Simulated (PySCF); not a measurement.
**One shape, several levels: C2H2O2 (glyoxal)**

We compute a comparison of 4 runs (BHLYP/aug-cc-pVDZ, M06-2X/aug-cc-pVDZ, PBE/aug-cc-pVDZ, SVWN5/aug-cc-pVDZ) of C2H2O2 (glyoxal). Input form: a Python script.

The calculation is run with PySCF 2.14.0.

**Experimental background.**

The structural and thermochemical values given here for gaseous glyoxal are compiled in reference works.

Electron diffraction combined with ultraviolet spectroscopic data gives $r_g$ bond lengths of $1.526 \pm 0.003$ Å for C–C, $1.212 \pm 0.002$ Å for C=O and $1.132 \pm 0.008$ Å for C–H [1]. The accompanying angles are $121.2 \pm 0.2^\circ$ for C–C=O and $112.2 \pm 1.7^\circ$ for H–C–C [1].

Ultraviolet spectroscopy gives a C–H length $r_0$ of $1.109 \pm 0.008$ Å in the ground state $X\,^1A_g$ and $1.115 \pm 0.01$ Å in the excited state $A\,^1A_u$ [1]. The two states thus agree within their uncertainties. The ground-state $r_0$ is 0.023 Å shorter than $r_g$, and the different definitions probably account for much of this: $r_g$ is a thermal average of the internuclear distance, whereas $r_0$ is an effective length derived from ground-state rotational constants. Anharmonic stretching makes the C–H $r_g$ longer than the equilibrium distance by roughly 0.02 Å.

The standard enthalpy of formation of the gas from the elements is $-212$ kJ/mol [2]. A comparison with electronic energies requires thermal terms and the zero-point energy, which is roughly 90 kJ/mol for the molecule and is partly offset by that of the elements.

Sources

[1] a printed reference work, on structures of free polyatomic molecules
[2] a printed reference work, on standard thermodynamic properties of inorganic and organic substances

This is context; the session makes no direct comparison.

### 1 The system as given

The species is C2H2O2 (6 atoms), meant as a singlet with charge 0. SMILES: `O=CC=O`. The coordinates come from a PBE0-D4/def2-TZVP relaxation. This is one conformer, not always the lowest.

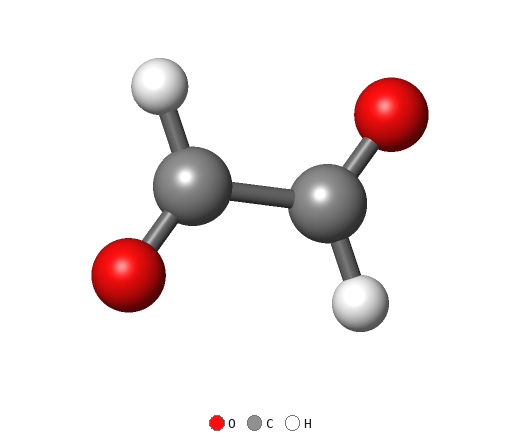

Viewed from a chosen angle; oxygen red, carbon grey, hydrogen white.

### 2 A single-point energy at BHLYP/aug-cc-pVDZ (run 1)

run.py

```python
# O=CC=O
from pyscf import gto, dft

mol = gto.Mole()
mol.atom = '''
O      2.152341    -0.556543    -2.372929
C      0.988705     0.623912    -0.832594
C     -0.989083    -0.623817     0.832216
O     -2.148562     0.555466     2.376576
H      1.250451     2.674586    -0.499474
H     -1.253833    -2.673622     0.496185
'''
mol.verbose = 4
mol.basis = 'aug-cc-pvdz'
mol.unit = 'bohr'
mol.charge = 0
mol.max_memory = 1860
mol.spin = 0
mol.build()

calc0 = dft.RKS(mol)
calc0.xc = 'bhandhlyp'
calc0.grids.level = 5
calc0.conv_tol = 1e-10
calc0.kernel()
if not calc0.converged:
    calc0 = calc0.newton().run(calc0.mo_coeff, calc0.mo_occ)

e_tot = calc0.e_tot
print('Final energy', e_tot)
```

On the command line:

```bash
OMP_NUM_THREADS=1 python run.py
```

Output:

```text
PySCF version 2.14.0

[... 74 lines left out ...]
converged SCF energy = -227.731513850296
Final energy -227.73151385029567
```

Wall time 19 s (1 thread of Arm Neoverse V1, shared host); peak memory 0.57 GiB.

### 3 A single-point energy at M06-2X/aug-cc-pVDZ (run 2)

job.py

```python
# O=CC=O
from pyscf import gto, dft

molecule = gto.M(
    atom='''
O      2.152341    -0.556543    -2.372929
C      0.988705     0.623912    -0.832594
C     -0.989083    -0.623817     0.832216
O     -2.148562     0.555466     2.376576
H      1.250451     2.674586    -0.499474
H     -1.253833    -2.673622     0.496185
''',
    spin=0,
    unit='bohr',
    basis='aug-cc-pvdz',
    max_memory=1860,
    charge=0,
    verbose=4,
)

mf = dft.RKS(molecule)
mf.xc = 'm06-2x'
mf.grids.level = 5
mf.conv_tol = 1e-10
mf.kernel()
if not mf.converged:
    mf = mf.newton().run(mf.mo_coeff, mf.mo_occ)

etot = mf.e_tot
print(f'total energy: {etot:.8f} hartree')
```

On the command line:

```bash
OMP_NUM_THREADS=1 python job.py
```

Output:

```text
PySCF version 2.14.0

[... 75 lines left out ...]
converged SCF energy = -227.768049798424
total energy: -227.76804980 hartree
```

Run time: 42 s. Hardware: 1 thread of Arm Neoverse V1, shared host; peak memory 0.61 GiB.

Run 3 isn't shown in full; the table further down has it.

### 4 A single-point energy at SVWN5/aug-cc-pVDZ (run 4)

input.py

```python
from pyscf import gto, dft

mol = gto.M(
    atom='''
O    1.138970  -0.294510  -1.255700
C    0.523200   0.330160  -0.440590
C   -0.523400  -0.330110   0.440390
O   -1.136970   0.293940   1.257630
H    0.661710   1.415330  -0.264310
H   -0.663500  -1.414820   0.262570
''',
    basis='aug-cc-pvdz',
    max_memory=1860,
    verbose=3,
)

mf = dft.RKS(mol, xc='svwn')
mf.conv_tol = 1e-10
mf.grids.level = 5
mf.kernel()
if not mf.converged:
    mf = mf.newton().run(mf.mo_coeff, mf.mo_occ)

etot = mf.e_tot
print('E(%s) = %.9f' % ('SVWN5', etot))
```

On the command line:

```bash
OMP_NUM_THREADS=1 python input.py
```

Output:

```text
converged SCF energy = -226.070456011764
E(SVWN5) = -226.070456012
```

It took 14 s on 1 thread of Arm Neoverse V1, shared host; peak memory 0.39 GiB.

### 5 All runs side by side

| run | level | energy (Eh) | dipole moment (D) | HOMO energy (eV) | LUMO energy (eV) | wall time |
| --- | --- | --- | --- | --- | --- | --- |
| 1 | BHLYP/aug-cc-pVDZ | -227.731514 | 0.01 | -9.46 | -1.95 | 19 s |
| 2 | M06-2X/aug-cc-pVDZ | -227.768050 | 0.01 | -9.35 | -2.00 | 42 s |
| 3 | PBE/aug-cc-pVDZ | -227.606169 | 0.01 | -6.27 | -4.31 | 20 s |
| 4 | SVWN5/aug-cc-pVDZ | -226.070456 | 0.01 | -6.41 | -4.59 | 14 s |

### 6 Results

| quantity | value |
| --- | --- |
| run 4: total energy | -226.07046 Eh |
| run 4: dipole moment | 0.01 D |
| run 4: HOMO energy | -6.41 eV |
| run 4: LUMO energy | -4.59 eV |
| run 4: HOMO–LUMO gap | 1.82 eV |

The HOMO–LUMO gap runs from 1.82 eV (SVWN5/aug-cc-pVDZ) to 7.51 eV (BHLYP/aug-cc-pVDZ). Totals of different functionals can't be ranked against each other. All runs together took 94 s, the longest 42 s.
